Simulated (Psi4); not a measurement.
**UTPSS/cc-pVTZ run of PH (SMILES [PH])**

Aim: the vertical ionisation energy of PH at UTPSS/cc-pVTZ, from 2 runs. 

Program for the calculation: Psi4 1.11.

2 further runs of the same task are left out: 1 that didn't finish, 1 set aside as unsound or not needed.

**Experimental background.**

The values here are for the free PH radical in the gas phase and its deuterated form PD, all taken from reference works. For the X ³Σ⁻ ground state, an equilibrium P–H bond length of 1.422 Å is tabulated [2]. Rotational analysis of the emission bands of ³¹P²H gives r₀ = 1.429 Å in the same state and 1.461 Å in the excited A ³Π state [3], so the bond lengthens by 0.032 Å on excitation. The r₀ values are effective lengths for the lowest vibrational level and include zero-point motion, which makes them longer than the equilibrium length by roughly 0.01 Å.

The rotational constants B₀, from the electronic emission spectrum, are 8.412 cm⁻¹ (X ³Σ⁻) and 8.025 cm⁻¹ (A ³Π) for ³¹P¹H, and 4.363 and 4.175 cm⁻¹ for the same two states of ³¹P²H [3]. Deuteration nearly halves B₀ because it almost doubles the reduced mass, while the drop from X to A in both isotopologues reflects the longer bond of the excited state. These constants also refer to the lowest vibrational level, and so lie slightly below the equilibrium constants.

The harmonic frequency ωₑ of the ground state is tabulated as 2380 cm⁻¹ [2], but this is an old value, and later measurements give about 2365 cm⁻¹. The electron affinity of the neutral radical is 1.03 eV [1].

Sources

[1] a printed reference work, on molecular dipole moments, polarizabilities and electron affinities
[2] a printed reference work, on ab initio calculations of small molecule properties
[3] a printed reference work, on spectroscopic constants of diatomic molecules

This is context; the session makes no direct comparison.

## Step 1: The system as given

PH has 2 atoms, charge 0, and is taken as a triplet. As SMILES, `[PH]`. The shape is that of a PBE0-D4/def2-TZVP optimisation.

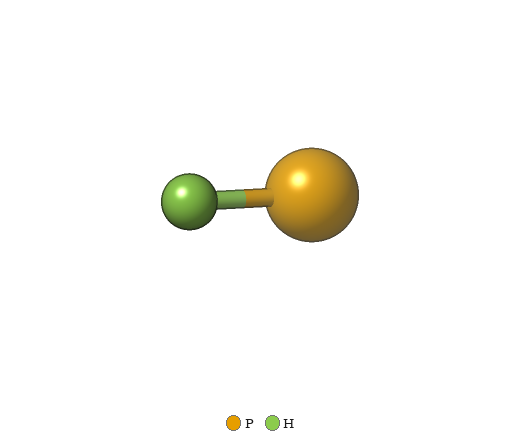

Viewed from a chosen angle; phosphorus amber, hydrogen green.

## Step 2: Energy and gradient at UTPSS/cc-pVTZ

The input, run_ase.py:

```python
import numpy as np
from ase.calculators.psi4 import Psi4
from ase import Atoms

a = Atoms(['P', 'H'], positions=[
    [0.000000, 0.000000, -0.014610],
    [0.000000, 0.000000, 1.413680],
])
calc = Psi4(atoms=a, method='tpss', basis='cc-pVTZ', memory='2200MB', num_threads=1, charge=0, multiplicity=3, label='psi4-calc', reference='uks')
calc.psi4.set_options({'puream': True, 'e_convergence': 1e-09, 'd_convergence': 1e-08, 'scf_type': 'pk', 'dft_radial_points': 99, 'dft_spherical_points': 590, 'maxiter': 100})
a.calc = calc

forces = a.get_forces()
print(f'energy: {a.get_potential_energy():.6f} eV')
print('forces / eV A^-1')
print(np.round(forces, 5))
```

Run with:

```console
$ python run_ase.py
```

psi4-calc.dat:

```text
[...]
  Running in c1 symmetry.
[...]
  Nuclear repulsion =    5.557455530774563
[...]
  Multiplicity = 3
[...]
  Nalpha       = 9
  Nbeta        = 7
[...]
    Number of basis functions: 48
[...]
   @UKS iter   1:  -341.88596478873103   -2.92580e-01   5.39283e-03 DIIS/ADIIS
[...]
   @UKS iter  10:  -341.91411536460919   -2.89901e-12   4.83543e-09 DIIS
[...]
   @S^2 Observed:                2.009349228E+00
[...]
    Orbital Energies [Eh]
    ---------------------
    Alpha Occupied:
       1A    -76.644476     2A     -6.396166     3A     -4.577704
       4A     -4.577704     5A     -4.570168     6A     -0.576329
       7A     -0.317889     8A     -0.230470     9A     -0.230470
    Alpha Virtual:
      10A      0.007620    11A      0.150222    12A      0.222598
      13A      0.222598    14A      0.226329    15A      0.226329
      16A      0.249888    17A      0.249888    18A      0.255177
      19A      0.367243    20A      0.522980    21A      0.776809
      22A      0.776809    23A      1.037814    24A      1.197323
      25A      1.197323    26A      1.198099    27A      1.198100
[...]
  @UKS Final Energy:  -341.91411536460919
   => Energetics <=
    Nuclear Repulsion Energy =              5.5574555307745630
    One-Electron Energy =                -483.2409476096719345
    Two-Electron Energy =                 159.3411157904028244
    DFT Exchange-Correlation Energy =     -23.5717390761146888
    Empirical Dispersion Energy =           0.0000000000000000
    VV10 Nonlocal Energy =                  0.0000000000000000
    Total Energy =                       -341.9141153646091880
[...]
 Multipole Moments:
 ------------------------------------------------------------------------------------
     Multipole            Electronic (a.u.)      Nuclear  (a.u.)        Total (a.u.)
 ------------------------------------------------------------------------------------
 L = 1.  Multiply by 2.5417464519 to convert [e a0] to [Debye]
 Dipole X            :          0.0000000            0.0000000            0.0000000
 Dipole Y            :          0.0000000            0.0000000            0.0000000
 Dipole Z            :         -1.1397605            1.3381952            0.1984347
 Magnitude           :                                                    0.1984347
[...]
  -Total Gradient:
     Atom            X                  Y                   Z
    ------   -----------------  -----------------  -----------------
       1       -0.000000000000     0.000000000000     0.001810043416
       2       -0.000000000000    -0.000000000000    -0.001809957869
[...]
```

Standard output:

```text
energy: -9303.956980 eV
forces / eV A^-1
[[ 0.      -0.      -0.09308]
 [ 0.       0.       0.09307]]
```

Wall time 36 s (1 thread of Intel Xeon at 2.50GHz (Skylake/Cascade Lake), shared host); peak memory 0.83 GiB.

## Step 3: The doublet cation at the same level

The input, job.inp:

```
memory 2200 mb

molecule mol {
  1 2
  P      0.00000000     0.00000000    -0.02760890
  H      0.00000000     0.00000000     2.67146803
  units bohr
  symmetry c1
}

set globals {
  reference uks
  puream true
  e_convergence 1e-09
  d_convergence 1e-08
  scf_type pk
  dft_radial_points 99
  dft_spherical_points 590
  maxiter 100
}

E, wfn = gradient("tpss/cc-pVTZ", return_wfn=True)
oeprop(wfn, "MAYER_INDICES", "LOWDIN_CHARGES", "WIBERG_LOWDIN_INDICES")
```

Run with:

```console
$ psi4 -i job.inp -o job.out -n 1
```

job.out:

```text
[...]
  Running in c1 symmetry.
[...]
  Nuclear repulsion =    5.557455526100918
[...]
  Multiplicity = 2
[...]
  Nalpha       = 8
  Nbeta        = 7
[...]
    Number of basis functions: 48
[...]
   @UKS iter   1:  -341.52523576342992    6.81493e-02   3.47030e-03 DIIS/ADIIS
[...]
   @UKS iter  10:  -341.53712787942914   -8.52651e-13   3.23757e-09 DIIS
[...]
   @S^2 Observed:                7.562692713E-01
[...]
    Orbital Energies [Eh]
    ---------------------
    Alpha Occupied:
       1A    -77.043548     2A     -6.786281     3A     -4.974717
       4A     -4.965208     5A     -4.956238     6A     -0.900682
       7A     -0.628076     8A     -0.545271
    Alpha Virtual:
       9A     -0.520383    10A     -0.261808    11A     -0.092248
      12A     -0.071963    13A     -0.065478    14A     -0.063079
      15A     -0.055138    16A      0.002338    17A      0.004195
      18A      0.004532    19A      0.135163    20A      0.247483
      21A      0.503739    22A      0.505190    23A      0.763956
      24A      0.877541    25A      0.881181    26A      0.881981
[...]
  @UKS Final Energy:  -341.53712787942914
   => Energetics <=
    Nuclear Repulsion Energy =              5.5574555261009175
    One-Electron Energy =                -477.3612708505517617
    Two-Electron Energy =                 153.5363576015083709
    DFT Exchange-Correlation Energy =     -23.2696701564866402
    Empirical Dispersion Energy =           0.0000000000000000
    VV10 Nonlocal Energy =                  0.0000000000000000
    Total Energy =                       -341.5371278794291356
[...]
 Multipole Moments:
 ------------------------------------------------------------------------------------
     Multipole            Electronic (a.u.)      Nuclear  (a.u.)        Total (a.u.)
 ------------------------------------------------------------------------------------
 L = 1.  Multiply by 2.5417464519 to convert [e a0] to [Debye]
 Dipole X            :          0.0000000            0.0000000            0.0000000
 Dipole Y            :          0.0000000            0.0000000            0.0000000
 Dipole Z            :         -0.9765302            1.3381952            0.3616650
 Magnitude           :                                                    0.3616650
[...]
  -Total Gradient:
     Atom            X                  Y                   Z
    ------   -----------------  -----------------  -----------------
       1        0.000000000001    -0.000000000001     0.004028254315
       2        0.000000000000    -0.000000000000    -0.004028572530
[...]
```

Wall time 34 s (1 thread of Intel Xeon at 2.50GHz (Skylake/Cascade Lake), shared host); peak memory 0.79 GiB.

## Step 4: Outcome

At UTPSS/cc-pVTZ:

| quantity | value |
| --- | --- |
| triplet PH: total energy | -341.91412 Eh |
| triplet PH: dipole moment | 0.50 D |
| triplet PH: HOMO energy (highest over α and β) | -6.27 eV |
| triplet PH: LUMO energy (lowest over α and β) | -3.76 eV |
| triplet PH: ⟨S²⟩ | 2.009 |
| triplet PH: largest force on an atom | 0.093 eV/Å |
| doublet cation: total energy | -341.53713 Eh |
| doublet cation: HOMO energy (highest over α and β) | -14.84 eV |
| doublet cation: LUMO energy (lowest over α and β) | -14.16 eV |
| doublet cation: ⟨S²⟩ | 0.756 |
| doublet cation: largest force on an atom | 0.207 eV/Å |
| vertical ionisation energy (to the doublet cation) | 10.258 eV |

In words: The vertical ionisation energy comes to 10.26 eV (990 kJ/mol).
